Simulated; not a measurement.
**CS (carbon monosulfide) at MP2/STO-3G**

Aim: the vertical ionisation energy of CS (carbon monosulfide) at MP2/STO-3G, from 2 runs. 

The calculation is run with an electronic-structure code.

52 further runs of the same task are left out: 14 that didn't finish, 38 set aside as unsound or not needed.

**Experimental background.**

Carbon monosulfide is a diatomic molecule, described here in the gas phase. The values are compiled ones from reference works.

The equilibrium distance between carbon and sulfur is given as 1.53 Å [5], and a second compilation puts the bond length at 1.5349 Å [7], which rounds to the same figure. The rotational constant of the vibrational ground state, B₀, is 0.817085 cm⁻¹ [9]. Zero-point vibration makes B₀ smaller, by roughly 0.4 %, than the constant Bₑ that follows from a calculated equilibrium bond length.

The electric dipole moment is listed as 1.958 D [4] and as 1.98 D [5], a difference of about 0.02 D.

For the first ionisation energy, one compilation gives 11.33 ± 0.01 eV [1] and another 11.71 eV [2]. The higher figure is an old one and lies well above the usual value of about 11.3 eV, so the lower is to be preferred. Electron spectroscopy gives a vertical ionisation energy of 11.4 eV for the outermost valence shell [3]; this refers to ionisation at the geometry of the neutral molecule, and is to be compared with a calculation in which the ion is not allowed to relax. The electron affinity is small, at 0.21 eV [6] or 0.20 eV [2].

The energy needed to break the molecule into its atoms is listed as 173.6 ± 3.5 kcal/mol [7], an old value; more recent work places it slightly lower. The proton affinity, which measures the energy released when the gaseous molecule takes up a proton, is 791.5 kJ/mol [8].

Sources

[1] a printed reference work, on ionization potentials of gas-phase molecules
[2] a printed reference work, on absolute electronegativity and hardness of atoms and ligands
[3] a printed reference work, on molecular photoionization in astrophysics and aeronomy
[4] a printed reference work, on electric dipole moments of small molecules
[5] a printed reference work, on bond lengths and dipole moments of small molecules
[6] a printed reference work, on molecular dipole moments, polarizabilities and electron affinities
[7] a printed reference work, on bond lengths and energies of heteronuclear diatomics
[8] a printed reference work, on gas-phase proton affinities of small molecules
[9] a printed reference work, on infrared, rotational and Raman spectroscopy of small molecules

The runs below aren't set against these values.

**1. The system as given**

The species is CS (2 atoms), meant as a singlet with charge 0. As SMILES, `[C-]#[S+]`. Geometry: the measured bond length.

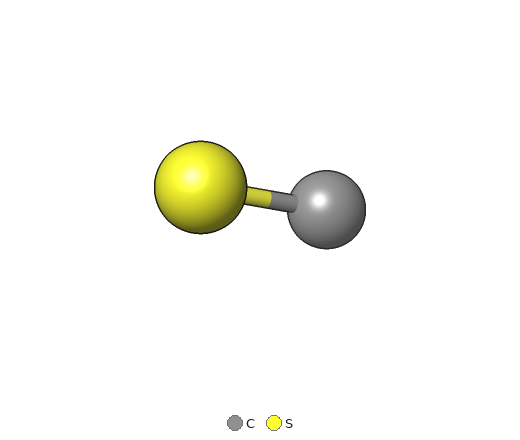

Viewed from a chosen angle; carbon grey, sulfur yellow.

**2. A single-point energy at MP2/STO-3G**

Input file job.yaml:

```yaml
basis:
  gaussian:
    orbitals: STO-3G
crystal:
  periodic: [false, false, false]
  atoms:
    - {symbol: C, position_ang: [0.000000, 0.000000, 0.000000]}
    - {symbol: S, position_ang: [0.000000, 0.000000, 1.534941]}
correlation:
  method: mp2
  frozen_orbitals: {C: 1, S: 5}
accuracy: high
```

Launch:

```sh
$ dft run job.yaml --threads 1 --pin off --max-ram 2610MiB --events-out events.jsonl --progress --plain --runs-dir runs
```

Log:

```text
Warning: RAYON_NUM_THREADS=1 ignored (pool sized by the plan → 1); use --threads N
Functional definition: HF
  name "HF"
  exchange = exact_x
  correlation = 0
224 factors; integrals over basis functions are off by at most 6.4e-9 eV
mean field evaluation 1: about -11713.3227 eV, gradient 1.1e1 eV
mean field evaluation 2: about -11713.3278 eV, gradient 1.1e1 eV
mean field evaluation 4: about -11713.7144 eV, gradient 1.0e0 eV
mean field evaluation 8: about -11713.7209 eV, gradient 7.9e-3 eV
mean field -11713.72091551 eV, -430.4713037998 hartree, gradient 2.9e-8 eV, S^2 0.000000; 0 other end points of the search recorded, 0 dependent functions left out
6 core orbitals not correlated: weight in the atoms' cores, before any rotation towards them, 1.000 or more for the frozen orbitals, at most 0.000 for the correlated occupied ones
reference -11713.72091551 eV, -430.4713037998 hartree; 5, 5 occupied and 3, 3 virtual orbitals, 224 factors
second order -3.34193441 eV of doubles, -0.00000000 eV of singles
Total energy: -11717.06284992 eV, -430.5941176242 hartree
```

Run time: 0.08 s. Hardware: 1 thread of Intel Xeon 6975P-C (Granite Rapids), shared host.

**3. The doublet cation, same level**

Input file run.yaml:

```yaml
crystal:
  periodic: [false, false, false]
  atoms:
    - symbol: C
      position_ang: [0.000000, 0.000000, 0.000000]
    - symbol: S
      position_ang: [0.000000, 0.000000, 1.534941]
basis:
  gaussian:
    orbitals: STO-3G
total_charge: 1
magnetization:
  spin_polarized: true
  initial_magnetization: 1
correlation:
  method: mp2
  frozen_orbitals: {C: 1, S: 5}
accuracy: high
```

Launch:

```sh
$ dft run run.yaml --threads 1 --pin off --max-ram 2610MiB --events-out events.jsonl --progress --plain --runs-dir runs
```

Log (excerpt; [...] marks lines left out):

```text
Warning: RAYON_NUM_THREADS=1 ignored (pool sized by the plan → 1); use --threads N
[... 2 set-up lines as earlier in the session ...]
[...]
224 factors; integrals over basis functions are off by at most 6.4e-9 eV
[...]
mean field -11707.03339537 eV, -430.2255419674 hartree, gradient 2.6e-8 eV, S^2 1.769857; 5 other end points of the search recorded, 0 dependent functions left out
6 core orbitals not correlated: weight in the atoms' cores, before any rotation towards them, 1.000 or more for the frozen orbitals, at most 0.000 for the correlated occupied ones
reference -11707.03339537 eV, -430.2255419674 hartree; 5, 4 occupied and 3, 4 virtual orbitals, 224 factors
second order -1.52517507 eV of doubles, -0.00000000 eV of singles
Total energy: -11708.55857043 eV, -430.2815911174 hartree
```

Wall time 0.18 s (1 thread of Intel Xeon 6975P-C (Granite Rapids), shared host).

**4. Outcome**

At MP2/STO-3G, 6 core orbitals frozen:

| quantity | value |
| --- | --- |
| singlet CS: total energy | -430.59412 Eh |
| singlet CS: correlation energy (6 core orbitals frozen) | -122.8 mEh |
| doublet cation: total energy | -430.28159 Eh |
| doublet cation: correlation energy (6 core orbitals frozen) | -56.0 mEh |
| doublet cation: ⟨S²⟩ of the reference determinant | 1.770 |
| vertical ionisation energy (to the doublet cation) | 8.504 eV |

In words: The vertical ionisation energy comes to 8.50 eV (196 kcal/mol). In a minimal basis such a difference can be off by several eV, whatever the method. ⟨S²⟩ (doublet cation) is 1.77 where a pure doublet has 0.75: the reference is spin-contaminated.
